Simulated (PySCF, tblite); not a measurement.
# germanium tetrachloride (GeCl₄): dynamics, then NMR shifts on frames

How do NMR shifts of germanium tetrachloride (GeCl₄) (`[Cl][Ge]([Cl])([Cl])[Cl]`) change as the atoms move?

Computed with tblite 0.8.0 and PySCF 2.14.0, with density-fitted response routines of our own, on a single molecule in the gas phase. Atoms count from 0, in the outputs and in this text.

**Experimental background.**

The values below are taken from reference works. For the tetrahedral ($T_d$) molecule in the gas, electron diffraction gives a Ge–Cl bond length of $2.113$ Å [4], and a second compilation of gas-phase structures lists $2.112$ Å [3]; the two entries need not be independent. Vibrational averaging makes such a distance longer than the equilibrium bond length of a static calculation, by a few thousandths of an ångström, which is more than the difference between the entries. The vibrational frequencies of the gas are $396.9$ cm$^{-1}$ for the symmetric stretch $\nu_1$ ($A_1$), $125.0$ cm$^{-1}$ for the bend $\nu_2$ ($E$), $459.1$ cm$^{-1}$ for the antisymmetric stretch $\nu_3$ ($F_2$) and $171.0$ cm$^{-1}$ for the bend $\nu_4$ ($F_2$) [5]. Anharmonicity places the observed stretches a few cm$^{-1}$ below their harmonic values, and each $^{37}$Cl atom in place of $^{35}$Cl lowers $\nu_1$ by roughly 3 cm$^{-1}$, so the decimals are not a fine test of a harmonic calculation for a single isotopologue.

Photoelectron spectroscopy of the gas gives vertical ionisation energies of $12.17 \pm 0.01$ eV for the $1t_1$ orbital, $12.64 \pm 0.02$ eV for $3t_2$, $14.88 \pm 0.01$ eV for $2t_2$ and $18.38 \pm 0.02$ eV for $2a_1$ [1]. These are to be compared with energies of the ion at the geometry of the neutral molecule, not with those of the relaxed ion. The average electric dipole polarizability of the ground state is $15.1 \times 10^{-24}$ cm$^3$ [2]. The standard enthalpy of formation of the gas from the elements is $-118.5$ kcal/mol [6]. The $^{73}$Ge NMR shift is $30.9$ ppm relative to Me$_4$Ge [7], but it is a value for the liquid or a solution, not for the gas, so it includes a medium effect that a calculation on the free molecule leaves out; such a calculation also needs the shielding of that reference compound at the same level of theory.

Sources

[1] a printed reference work, on photoelectron ionization energies of small inorganic molecules
[2] a printed reference work, on average electric dipole polarizabilities of molecules
[3] a printed reference work, on bond lengths and angles of gas-phase molecules
[4] a printed reference work, on gas-phase molecular structures, bond lengths and angles
[5] a printed reference work, on vibrational frequencies of tetrahedral halogeno compounds
[6] a printed reference work, on standard formation enthalpies of inorganic substances
[7] a printed reference work, on NMR chemical shifts of germanium, tin and lead

The runs below aren't set against these values.

## (1) Starting geometry

5 atoms, charge 0, multiplicity 1; geometry from: GFN2-xTB.

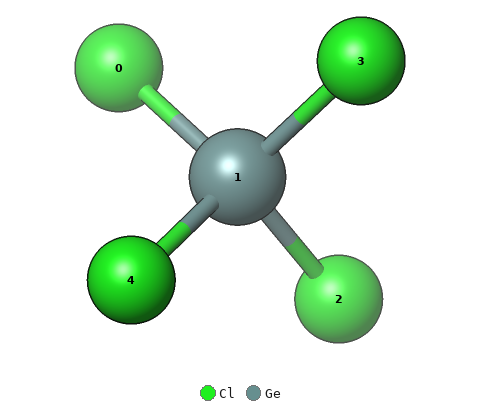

As it starts; chlorine green, germanium teal, atoms numbered.

## (2) Dynamics with GFN2-xTB

Job settings and geometry (Å):

```
{"job": {"kind": "md", "xc": "GFN2-xTB", "basis": "xTB", "temperature": 200, "steps": 2000, "every": 50, "frames": 5}, "charge": 0, "multiplicity": 1}
Cl     1.014003     1.279894    -1.369378
Ge     0.001770     0.000590    -0.003260
Cl    -1.370169    -1.231099    -1.066110
Cl     1.420095    -1.224733     1.003833
Cl    -1.057076     1.178200     1.417731
```

Method: GFN2-xTB Langevin dynamics, gas phase.

On the command line:

```bash
> OMP_NUM_THREADS=1 python probes_run.py task.json out
```

The driver reads the jobs from task.json and runs them one after another.

Standard output:

```text
t/fs     T/K      E/eV
    0.0    77.6   -553.00453
   25.0   126.1   -552.96911
   50.0   166.4   -552.94561
   75.0   123.6   -552.91269
  100.0   124.1   -552.91712
  125.0   195.3   -552.94327
  150.0   232.0   -552.97538
  175.0   187.1   -552.93629
  200.0   162.7   -552.89657
  225.0   185.9   -552.92332
  250.0   101.0   -552.93230
  275.0    95.1   -552.95620
  300.0    92.2   -552.96719
  325.0   116.2   -552.93567
  350.0   149.4   -552.90935
  375.0   155.2   -552.91785
  400.0   241.2   -552.92814
  425.0   355.7   -552.94830
  450.0   139.2   -552.88700
  475.0    96.9   -552.88244
  500.0    91.7   -552.90190
  525.0   246.5   -552.92081
  550.0   222.0   -552.96458
  575.0   331.1   -552.99230
  600.0   225.6   -552.94036
  625.0   252.5   -552.95657
  650.0   218.4   -552.95381
  675.0   197.7   -552.95938
  700.0   196.6   -552.96305
  725.0   127.1   -552.97755
  750.0   145.7   -552.97651
  775.0   130.2   -552.97835
  800.0    95.1   -552.97695
  825.0   127.9   -552.97469
  850.0    77.0   -552.92784
  875.0   171.3   -552.94473
  900.0   227.6   -552.93733
  925.0   233.0   -552.96132
  950.0   175.7   -552.90575
  975.0   314.2   -552.94245
 1000.0   194.6   -552.86539
```

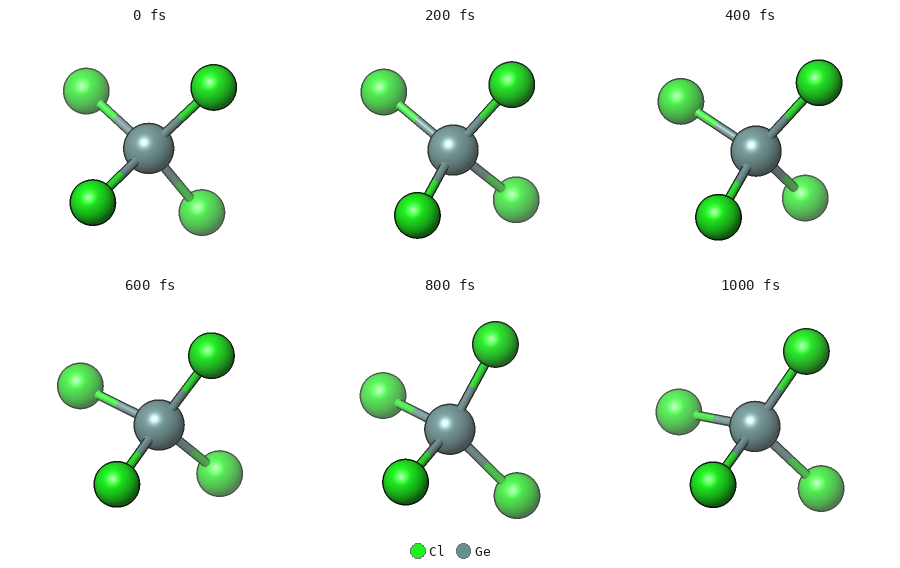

Frames of the run.

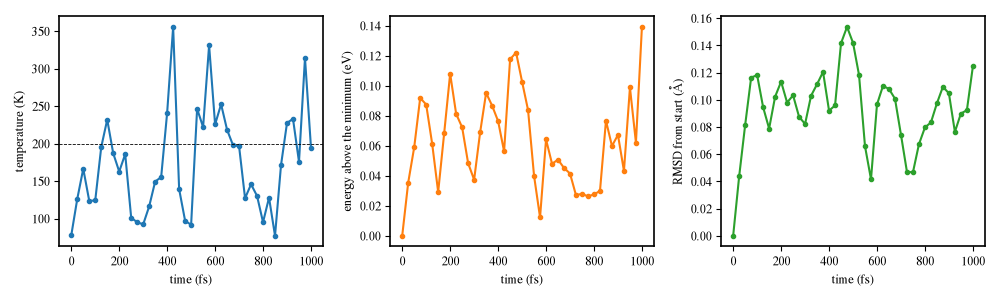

Temperature, potential energy and distance from the start.

Positions (Å) and forces (eV/Å) at 1000 fs:

```xyz
5

Cl    0.064    1.211   -1.790    0.428    0.597   -0.643
Ge   -0.043   -0.302   -0.400   -1.278   -0.507    0.465
Cl   -1.346   -1.792   -1.299    0.266    0.113    0.152
Cl    1.635   -1.243    0.399    0.465   -0.079    0.009
Cl   -1.156    0.592    1.216    0.119   -0.123    0.017
```

## (3) Shielding tensors: 250 fs, PBE0/pcSseg-1

Job settings and geometry (Å):

```
{"job": {"kind": "nmr", "xc": "PBE0", "basis": "pcSseg-1", "pop": false}, "charge": 0, "multiplicity": 1}
Cl     0.755900     1.668900    -1.270200
Ge    -0.160700     0.022700    -0.160200
Cl    -1.221600    -1.438000    -1.282900
Cl     1.306300    -1.138600     0.850000
Cl    -1.444000     0.799800     1.337800
```

Method: GIAO PBE0/pcSseg-1 NMR shielding, non-relativistic, gas phase.

Standard output:

```text
coarse grid: 32680 points
cycle   1  E = -3916.6641528963  dE = -1.086e-01  |g| = 1.088e+00  |ddm| = 2.552e+00
cycle   2  E = -3916.4594698041  dE =  2.047e-01  |g| = 1.496e+00  |ddm| = 1.968e+00
cycle   3  E = -3916.8046175586  dE = -3.451e-01  |g| = 1.235e-01  |ddm| = 1.340e+00
cycle   4  E = -3916.8082156843  dE = -3.598e-03  |g| = 4.523e-02  |ddm| = 1.714e-01
cycle   5  E = -3916.8087598114  dE = -5.441e-04  |g| = 3.046e-03  |ddm| = 4.827e-02
cycle   6  E = -3916.8087616172  dE = -1.806e-06  |g| = 1.535e-03  |ddm| = 4.680e-03
final grid: 60024 points
cycle   7  E = -3916.8087876861  dE =  1.156e-07  |g| = 1.723e-03  |ddm| = 3.830e-03
cycle   8  E = -3916.8087873948  dE =  2.914e-07  |g| = 2.017e-03  |ddm| = 4.375e-03
cycle   9  E = -3916.8087884312  dE = -1.036e-06  |g| = 9.534e-05  |ddm| = 2.408e-03
cycle  10  E = -3916.8087884330  dE = -1.829e-09  |g| = 7.942e-06  |ddm| = 9.763e-05
cycle  11  E = -3916.8087884330  dE = -9.095e-12  |g| = 3.633e-06  |ddm| = 1.221e-05
converged SCF energy = -3916.8087884330

GIAO shielding tensors (ppm)
atom      isotropic    diamagn.    paramagn.     s11        s22        s33       span
  0 Cl     667.289    1146.416    -479.127    491.208    512.901    997.757    506.549
  1 Ge    1178.740    2753.421   -1574.681   1148.306   1178.535   1209.379     61.073
  2 Cl     678.243    1146.812    -468.569    517.854    552.173    964.702    446.848
  3 Cl     674.525    1147.342    -472.817    514.356    551.673    957.546    443.189
  4 Cl     686.941    1147.060    -460.119    528.650    568.536    963.638    434.988
```

Wall time 20 s (1 thread of Arm Neoverse N1, shared host); peak memory 0.71 GiB.

The references, computed at this level on geometries of the same kind, shield at (ppm): 73Ge GeMe4 1331, 35Cl HCl 950. Their shielding less the atom's gives the shift. The references are single molecules in the gas phase. Each atom is listed at this fixed geometry, with no averaging over motion; a spectrum would average atoms that exchange fast.

| atoms | environment | σ (ppm) | δ (ppm) |
| --- | --- | --- | --- |
| Cl0 | chlorine bonded to Ge | 667 | 282 |
| Cl3 | chlorine bonded to Ge | 675 | 275 |
| Cl2 | chlorine bonded to Ge | 678 | 272 |
| Cl4 | chlorine bonded to Ge | 687 | 263 |
| Ge1 | germanium bonded to 4 Cl | 1179 | 152 |

## (4) Nuclear shieldings: 425 fs, PBE0/pcSseg-1

Job settings and geometry (Å):

```
{"job": {"kind": "nmr", "xc": "PBE0", "basis": "pcSseg-1", "pop": false}, "charge": 0, "multiplicity": 1}
Cl     0.722300     1.497500    -1.388500
Ge    -0.206900    -0.075300    -0.169100
Cl    -1.306300    -1.302100    -1.515800
Cl     1.310000    -1.196000     0.870200
Cl    -1.545400     0.573000     1.340300
```

Level: GIAO PBE0/pcSseg-1 NMR shielding, non-relativistic, gas phase.

Standard output:

```text
coarse grid: 32680 points
cycle   1  E = -3916.6629183392  dE = -1.382e-01  |g| = 1.090e+00  |ddm| = 2.541e+00
cycle   2  E = -3916.4509678239  dE =  2.120e-01  |g| = 1.508e+00  |ddm| = 1.990e+00
cycle   3  E = -3916.8052012459  dE = -3.542e-01  |g| = 1.247e-01  |ddm| = 1.358e+00
cycle   4  E = -3916.8088810958  dE = -3.680e-03  |g| = 4.577e-02  |ddm| = 1.739e-01
cycle   5  E = -3916.8094387137  dE = -5.576e-04  |g| = 2.910e-03  |ddm| = 4.889e-02
cycle   6  E = -3916.8094404257  dE = -1.712e-06  |g| = 1.336e-03  |ddm| = 4.264e-03
final grid: 60024 points
cycle   7  E = -3916.8094332473  dE =  4.056e-08  |g| = 1.464e-03  |ddm| = 3.252e-03
cycle   8  E = -3916.8094330564  dE =  1.909e-07  |g| = 1.687e-03  |ddm| = 3.663e-03
cycle   9  E = -3916.8094337724  dE = -7.160e-07  |g| = 9.815e-05  |ddm| = 2.023e-03
cycle  10  E = -3916.8094337744  dE = -2.011e-09  |g| = 9.487e-06  |ddm| = 1.030e-04
cycle  11  E = -3916.8094337744  dE = -1.728e-11  |g| = 3.743e-06  |ddm| = 1.347e-05
converged SCF energy = -3916.8094337744

GIAO shielding tensors (ppm)
atom      isotropic    diamagn.    paramagn.     s11        s22        s33       span
  0 Cl     647.264    1146.515    -499.251    454.058    495.575    992.159    538.101
  1 Ge    1177.039    2753.293   -1576.254   1160.803   1180.298   1190.016     29.213
  2 Cl     679.384    1146.726    -467.342    513.118    561.341    963.693    450.575
  3 Cl     666.475    1147.011    -480.536    488.389    537.698    973.337    484.948
  4 Cl     682.316    1147.033    -464.716    528.269    556.913    961.767    433.498
```

Wall time 19 s (1 thread of Arm Neoverse N1, shared host); peak memory 0.76 GiB.

In short: δ Cl0 303, Cl3 283, Cl2 270, Cl4 267 ppm.

## (5) Shielding tensors: 625 fs, PBE0/pcSseg-1

Job settings and geometry (Å):

```
{"job": {"kind": "nmr", "xc": "PBE0", "basis": "pcSseg-1", "pop": false}, "charge": 0, "multiplicity": 1}
Cl     0.411600     1.274700    -1.765500
Ge    -0.138200    -0.339100    -0.480900
Cl    -1.195500    -1.736100    -1.671200
Cl     1.462300    -1.284900     0.539300
Cl    -1.281600     0.603200     1.078800
```

With the program's defaults for keys left out, this is: GIAO PBE0/pcSseg-1 NMR shielding, non-relativistic, gas phase.

Standard output:

```text
coarse grid: 32680 points
cycle   1  E = -3916.6683480688  dE = -8.667e-02  |g| = 1.085e+00  |ddm| = 2.557e+00
cycle   2  E = -3916.4717317719  dE =  1.966e-01  |g| = 1.482e+00  |ddm| = 1.942e+00
cycle   3  E = -3916.8065630003  dE = -3.348e-01  |g| = 1.218e-01  |ddm| = 1.319e+00
cycle   4  E = -3916.8100515924  dE = -3.489e-03  |g| = 4.417e-02  |ddm| = 1.678e-01
cycle   5  E = -3916.8105702934  dE = -5.187e-04  |g| = 2.589e-03  |ddm| = 4.681e-02
cycle   6  E = -3916.8105718788  dE = -1.585e-06  |g| = 8.156e-04  |ddm| = 3.269e-03
final grid: 60024 points
cycle   7  E = -3916.8105650296  dE = -1.107e-07  |g| = 7.003e-04  |ddm| = 1.732e-03
cycle   8  E = -3916.8105650418  dE = -1.216e-08  |g| = 6.745e-04  |ddm| = 1.292e-03
cycle   9  E = -3916.8105651142  dE = -7.239e-08  |g| = 1.451e-04  |ddm| = 6.642e-04
cycle  10  E = -3916.8105651177  dE = -3.486e-09  |g| = 8.179e-06  |ddm| = 1.228e-04
cycle  11  E = -3916.8105651177  dE = -5.457e-12  |g| = 2.806e-06  |ddm| = 1.233e-05
converged SCF energy = -3916.8105651177

GIAO shielding tensors (ppm)
atom      isotropic    diamagn.    paramagn.     s11        s22        s33       span
  0 Cl     685.915    1146.987    -461.073    519.670    570.232    967.843    448.173
  1 Ge    1179.660    2753.529   -1573.869   1154.536   1171.802   1212.641     58.105
  2 Cl     706.359    1146.441    -440.082    551.360    595.834    971.884    420.523
  3 Cl     699.460    1147.178    -447.718    538.765    590.857    968.757    429.992
  4 Cl     672.962    1147.361    -474.399    499.110    550.190    969.587    470.477
```

Run time: 19 s. Hardware: 1 thread of Arm Neoverse N1, shared host; peak memory 0.76 GiB.

In short: δ Cl4 277, Cl0 264, Cl3 250, Cl2 243 ppm.

## (6) Shielding tensors: 800 fs, PBE0/pcSseg-1

Job settings and geometry (Å):

```
{"job": {"kind": "nmr", "xc": "PBE0", "basis": "pcSseg-1", "pop": false}, "charge": 0, "multiplicity": 1}
Cl     0.372800     0.906300    -2.170000
Ge    -0.126000    -0.427600    -0.593800
Cl    -1.499500    -1.931700    -1.314900
Cl     1.734600    -1.246400     0.021900
Cl    -1.128700     0.522800     1.023600
```

Method: GIAO PBE0/pcSseg-1 NMR shielding, non-relativistic, gas phase.

Standard output:

```text
coarse grid: 32680 points
cycle   1  E = -3916.6691379024  dE = -9.749e-02  |g| = 1.085e+00  |ddm| = 2.554e+00
cycle   2  E = -3916.4713262743  dE =  1.978e-01  |g| = 1.484e+00  |ddm| = 1.943e+00
cycle   3  E = -3916.8075804660  dE = -3.363e-01  |g| = 1.220e-01  |ddm| = 1.320e+00
cycle   4  E = -3916.8110827944  dE = -3.502e-03  |g| = 4.427e-02  |ddm| = 1.680e-01
cycle   5  E = -3916.8116036090  dE = -5.208e-04  |g| = 2.617e-03  |ddm| = 4.688e-02
cycle   6  E = -3916.8116052103  dE = -1.601e-06  |g| = 8.590e-04  |ddm| = 3.359e-03
final grid: 60024 points
cycle   7  E = -3916.8115393999  dE = -1.106e-07  |g| = 7.762e-04  |ddm| = 1.981e-03
cycle   8  E = -3916.8115394037  dE = -3.812e-09  |g| = 7.749e-04  |ddm| = 1.581e-03
cycle   9  E = -3916.8115395175  dE = -1.137e-07  |g| = 1.323e-04  |ddm| = 8.359e-04
cycle  10  E = -3916.8115395206  dE = -3.100e-09  |g| = 1.509e-05  |ddm| = 1.206e-04
cycle  11  E = -3916.8115395206  dE = -3.092e-11  |g| = 2.640e-06  |ddm| = 1.789e-05
converged SCF energy = -3916.8115395206

GIAO shielding tensors (ppm)
atom      isotropic    diamagn.    paramagn.     s11        s22        s33       span
  0 Cl     694.213    1146.860    -452.647    537.298    578.336    967.006    429.708
  1 Ge    1179.160    2753.349   -1574.189   1165.932   1181.103   1190.446     24.515
  2 Cl     677.533    1146.143    -468.610    504.716    547.912    979.970    475.254
  3 Cl     695.524    1147.117    -451.593    539.430    579.118    968.022    428.592
  4 Cl     697.049    1147.563    -450.514    536.993    582.621    971.534    434.542
```

Run time: 19 s. Hardware: 1 thread of Arm Neoverse N1, shared host; peak memory 0.77 GiB.

This run: δ Cl2 272, Cl0 256, Cl3 254, Cl4 253 ppm.

## (7) Shielding tensors: 1000 fs, PBE0/pcSseg-1

Job settings and geometry (Å):

```
{"job": {"kind": "nmr", "xc": "PBE0", "basis": "pcSseg-1", "pop": false}, "charge": 0, "multiplicity": 1}
Cl     0.063700     1.211100    -1.790300
Ge    -0.042700    -0.301900    -0.400100
Cl    -1.345700    -1.792300    -1.299200
Cl     1.634800    -1.243400     0.398900
Cl    -1.156400     0.591700     1.215900
```

With the program's defaults for keys left out, this is: GIAO PBE0/pcSseg-1 NMR shielding, non-relativistic, gas phase.

Standard output:

```text
coarse grid: 32680 points
cycle   1  E = -3916.6649469357  dE = -2.822e-02  |g| = 1.083e+00  |ddm| = 2.578e+00
cycle   2  E = -3916.4742540124  dE =  1.907e-01  |g| = 1.472e+00  |ddm| = 1.935e+00
cycle   3  E = -3916.8017370434  dE = -3.275e-01  |g| = 1.214e-01  |ddm| = 1.313e+00
cycle   4  E = -3916.8051970065  dE = -3.460e-03  |g| = 4.398e-02  |ddm| = 1.687e-01
cycle   5  E = -3916.8057103492  dE = -5.133e-04  |g| = 2.617e-03  |ddm| = 4.710e-02
cycle   6  E = -3916.8057119184  dE = -1.569e-06  |g| = 9.425e-04  |ddm| = 3.464e-03
final grid: 60024 points
cycle   7  E = -3916.8056831079  dE = -9.791e-08  |g| = 8.677e-04  |ddm| = 2.095e-03
cycle   8  E = -3916.8056831007  dE =  7.243e-09  |g| = 8.888e-04  |ddm| = 1.809e-03
cycle   9  E = -3916.8056832569  dE = -1.563e-07  |g| = 1.362e-04  |ddm| = 9.630e-04
cycle  10  E = -3916.8056832601  dE = -3.191e-09  |g| = 1.757e-05  |ddm| = 1.228e-04
cycle  11  E = -3916.8056832602  dE = -6.366e-11  |g| = 1.789e-06  |ddm| = 1.976e-05
converged SCF energy = -3916.8056832602

GIAO shielding tensors (ppm)
atom      isotropic    diamagn.    paramagn.     s11        s22        s33       span
  0 Cl     723.043    1147.340    -424.297    600.594    624.732    943.801    343.207
  1 Ge    1180.201    2753.445   -1573.244   1113.965   1187.628   1239.010    125.046
  2 Cl     672.425    1146.335    -473.911    494.293    542.800    980.181    485.888
  3 Cl     737.598    1147.127    -409.529    603.576    639.252    969.966    366.389
  4 Cl     677.489    1147.401    -469.912    506.886    555.070    970.511    463.625
```

Run time: 19 s. Hardware: 1 thread of Arm Neoverse N1, shared host; peak memory 0.77 GiB.

Key values: δ Cl2 277, Cl4 272, Cl0 227, Cl3 212 ppm.

## (8) Comparing the runs: NMR shifts

Shifts (ppm), with basis size and wall time:

```csv
frame,Cl0,Cl3,Cl2,Cl4,Ge1,functions,time
250 fs,282,275,272,263,152,137,20 s
425 fs,303,283,270,267,154,137,19 s
625 fs,264,250,243,277,151,137,19 s
800 fs,256,254,272,253,152,137,19 s
1000 fs,227,212,277,272,151,137,19 s
```

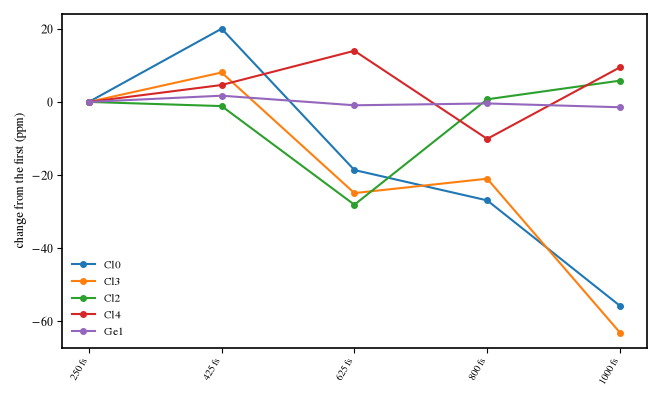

How the tabulated atoms move from run to run.

## (9) Summary of results

| quantity | value |
| --- | --- |
| thermostat | 200 K |
| mean temperature, second half | 191 K |
| mean potential energy above the minimum | 0.06 eV |
| 35Cl shifts against HCl (PBE0/pcSseg-1, 250 fs) | 282, 275, 272, 263 ppm |
| 73Ge shifts against GeMe4 (PBE0/pcSseg-1, 250 fs) | 152 ppm |
| range of the shift of Cl0 | 227 to 303 ppm |

What this shows: In the second half the potential energy averages 0.06 eV above the minimum; equipartition over 9 harmonic modes at 200 K would give 0.08 eV. With 5 atoms the temperature swings widely (77 to 356 K). Shifts at one fixed geometry are not the observed spectrum, which averages over the motion. In the first frame run (250 fs): The largest span, 507 ppm, is at Cl0, where the paramagnetic term is -479 ppm. In ppm, Cl0 moves most: its shift spreads over 76 ppm, from 227 (1000 fs) to 303 (425 fs). Spin-orbit coupling is left out, which matters for shieldings and couplings at and beside the heavy atoms.
